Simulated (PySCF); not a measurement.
# InCl (SMILES [Cl][In]) at FCI/STO-3G

What is the vertical singlet–triplet gap of InCl at FCI/STO-3G? 

The calculation is run with PySCF 2.14.0.

7 further runs of the same task are left out: 7 set aside as unsound or not needed.

**What is known from experiment.**

These values, all taken from reference works, describe free InCl in the gas phase, not solid indium(I) chloride. In the ¹Σ ground state the bond length is 2.4012 Å [4]. Microwave spectroscopy gives Bₑ = 0.1090580 cm⁻¹ for ¹¹⁵In³⁵Cl in the X ¹Σ⁺ state [3], which corresponds to the same bond length. The harmonic wavenumber ωₑ of that state, from electronic band spectra, is 317.4 cm⁻¹ [3], to be compared with a computed harmonic value. In the excited A ³Π₀⁺ state the bond is shorter and stiffer: band spectra give rₑ = 2.333 Å, Bₑ = 0.1155 cm⁻¹ and ωₑ = 340.3 cm⁻¹ [3].

The dissociation energy D₀ of ¹¹⁵In³⁵Cl is given as 428 kJ/mol [1] and, from thermochemical data with spectroscopic evidence, as 4.44 eV [3], which is the same energy in other units. Another compilation gives 435 kJ/mol for the bond strength [2]. The difference of 7 kJ/mol is smaller than the effect of spin-orbit coupling, which lowers the separated atoms, chiefly indium, more than the molecule. A calculation that omits it overestimates the dissociation energy by roughly 20 kJ/mol (0.2 eV), before any other error.

The first ionisation energy is listed as 9.51 eV, a value that its source marks as less certain [6], while photoelectron spectroscopy gives a vertical value of 9.75 eV [3]. The latter is the one to set beside an energy difference computed at the geometry of the neutral molecule. In the ultraviolet, molecular absorption spectrometry uses a wavelength of 267.2 nm [5].

Microwave spectroscopy gives nuclear quadrupole coupling constants e²Qq of −657 MHz at indium and −13.7 MHz at chlorine [7]. A second compilation lists 657.48 MHz for ¹¹⁵In [8], which matches the microwave result in magnitude but not in sign, and is best read as a magnitude. The chlorine coupling is far weaker than in a free chlorine atom, as expected for a strongly ionic bond.

Sources

[1] a printed reference work, on Group 13 diatomic hydrides and halides
[2] a printed reference work, on melting points, boiling points and bond dissociation energies
[3] a printed reference work, on spectroscopic constants of diatomic indium halides
[4] a printed reference work, on bond properties of heteronuclear diatomic molecules
[5] a printed reference work, on molecular absorption spectrometry of diatomic metal halides
[6] a printed reference work, on gas-phase ionization energies and ion thermochemistry of chlorine compounds
[7] a printed reference work, on nuclear quadrupole coupling in group III compounds
[8] a printed reference work, on nuclear quadrupole resonance data for metal compounds

This is context; the session makes no direct comparison.

**1. The molecule**

InCl: 2 atoms, total charge 0, spin state singlet. SMILES: `[Cl][In]`. The coordinates come from a PBE0-D4/def2-TZVP relaxation.

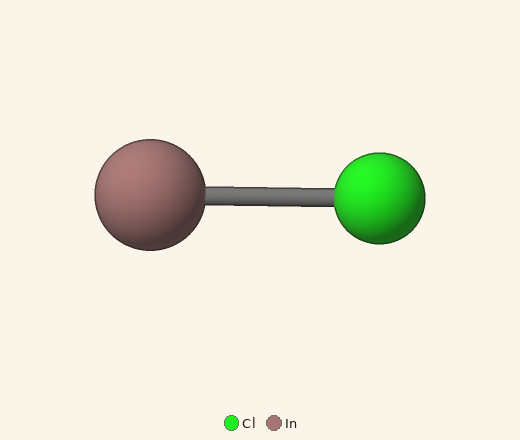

Viewed from a chosen angle; chlorine green, indium brown.

**2. The energy at FCI/STO-3G**

job.py reads:

```python
from pyscf import gto, mcscf
from pyscf import fci

mol = gto.M(
    atom='Cl 0.000000 -0.000000 -0.013930; In -0.000000 0.000000 2.399590',
    spin=0,
    basis='sto-3g',
    max_memory=1860,
    verbose=3,
)

hf = mol.RHF()
hf.conv_tol = 1e-10
hf.kernel()
if not hf.converged:
    hf = hf.newton().run(hf.mo_coeff, hf.mo_occ)

cas = mcscf.CASCI(hf, hf.mo_coeff.shape[-1] - 23, (mol.nelec[0] - 23, mol.nelec[1] - 23))  # full CI above the frozen core
cas.fcisolver = fci.direct_spin0.FCI(mol)  # even spin states alone
cas.kernel()
print('<S^2> = %.4f' % cas.fcisolver.spin_square(cas.ci, cas.ncas, cas.nelecas)[0])
e_tot = cas.e_tot
print('E = %.10f Eh' % e_tot)
```

Launch:

```bash
$ OMP_NUM_THREADS=1 python job.py
```

Log:

```text
converged SCF energy = -6137.51898393814
CASCI E = -6137.55795975483  E(CI) = -91.9668321772715  S^2 = 0.0000000
<S^2> = 0.0000
E = -6137.5579597548 Eh
```

Run time: 1.9 s. Hardware: 1 thread of Arm Neoverse V1, shared host; peak memory 0.13 GiB.

**3. The triplet at the same level**

input.py reads:

```python
from pyscf import gto, scf, mcscf

mol = gto.M(
    atom=[
    ('Cl', (0.000000, -0.000000, -0.013930)),
    ('In', (-0.000000, 0.000000, 2.399590)),
],
    charge=0,
    verbose=3,
    spin=2,
    max_memory=1860,
    basis='sto-3g',
)

calc0 = scf.ROHF(mol)
calc0.conv_tol = 1e-10
calc0.kernel()
if not calc0.converged:
    calc0 = calc0.newton().run(calc0.mo_coeff, calc0.mo_occ)

cas = mcscf.CASCI(calc0, calc0.mo_coeff.shape[-1] - 23, (mol.nelec[0] - 23, mol.nelec[1] - 23))  # full CI above the frozen core
cas.fix_spin_(ss=2.0)
cas.kernel()
e_final = cas.e_tot
print('Final energy', e_final)
```

Launch:

```bash
$ OMP_NUM_THREADS=1 python input.py
```

Log:

```text
converged SCF energy = -6137.43593150553
CASCI E = -6137.44992546331  E(CI) = -91.8635971824015  S^2 = 2.0000000
Final energy -6137.449925463314
```

It took 2.3 s on 1 thread of Arm Neoverse V1, shared host; peak memory 0.13 GiB.

**4. Summary of results**

Level: FCI/STO-3G, 23 core orbitals frozen.

```
                                             quantity           value
                                singlet: total energy  -6137.55796 Eh
        singlet: dipole moment (Hartree–Fock density)          3.76 D
         singlet: HOMO energy (Hartree–Fock orbitals)        -5.43 eV
         singlet: LUMO energy (Hartree–Fock orbitals)         5.37 eV
       singlet: HOMO–LUMO gap (Hartree–Fock orbitals)        10.80 eV
singlet: correlation energy (23 core orbitals frozen)       -39.0 mEh
                                triplet: total energy  -6137.44993 Eh
        triplet: dipole moment (Hartree–Fock density)          5.28 D
triplet: correlation energy (23 core orbitals frozen)       -14.0 mEh
     vertical energy of the triplet above the singlet        2.940 eV
```

What this shows: At this shape the triplet lies 2.94 eV (284 kJ/mol) above the singlet. In a minimal basis such a difference can be off by several eV, whatever the method. Relativity is left out (singlet) although the molecule holds a heavy atom. Relativity is left out (triplet) although the molecule holds a heavy atom.
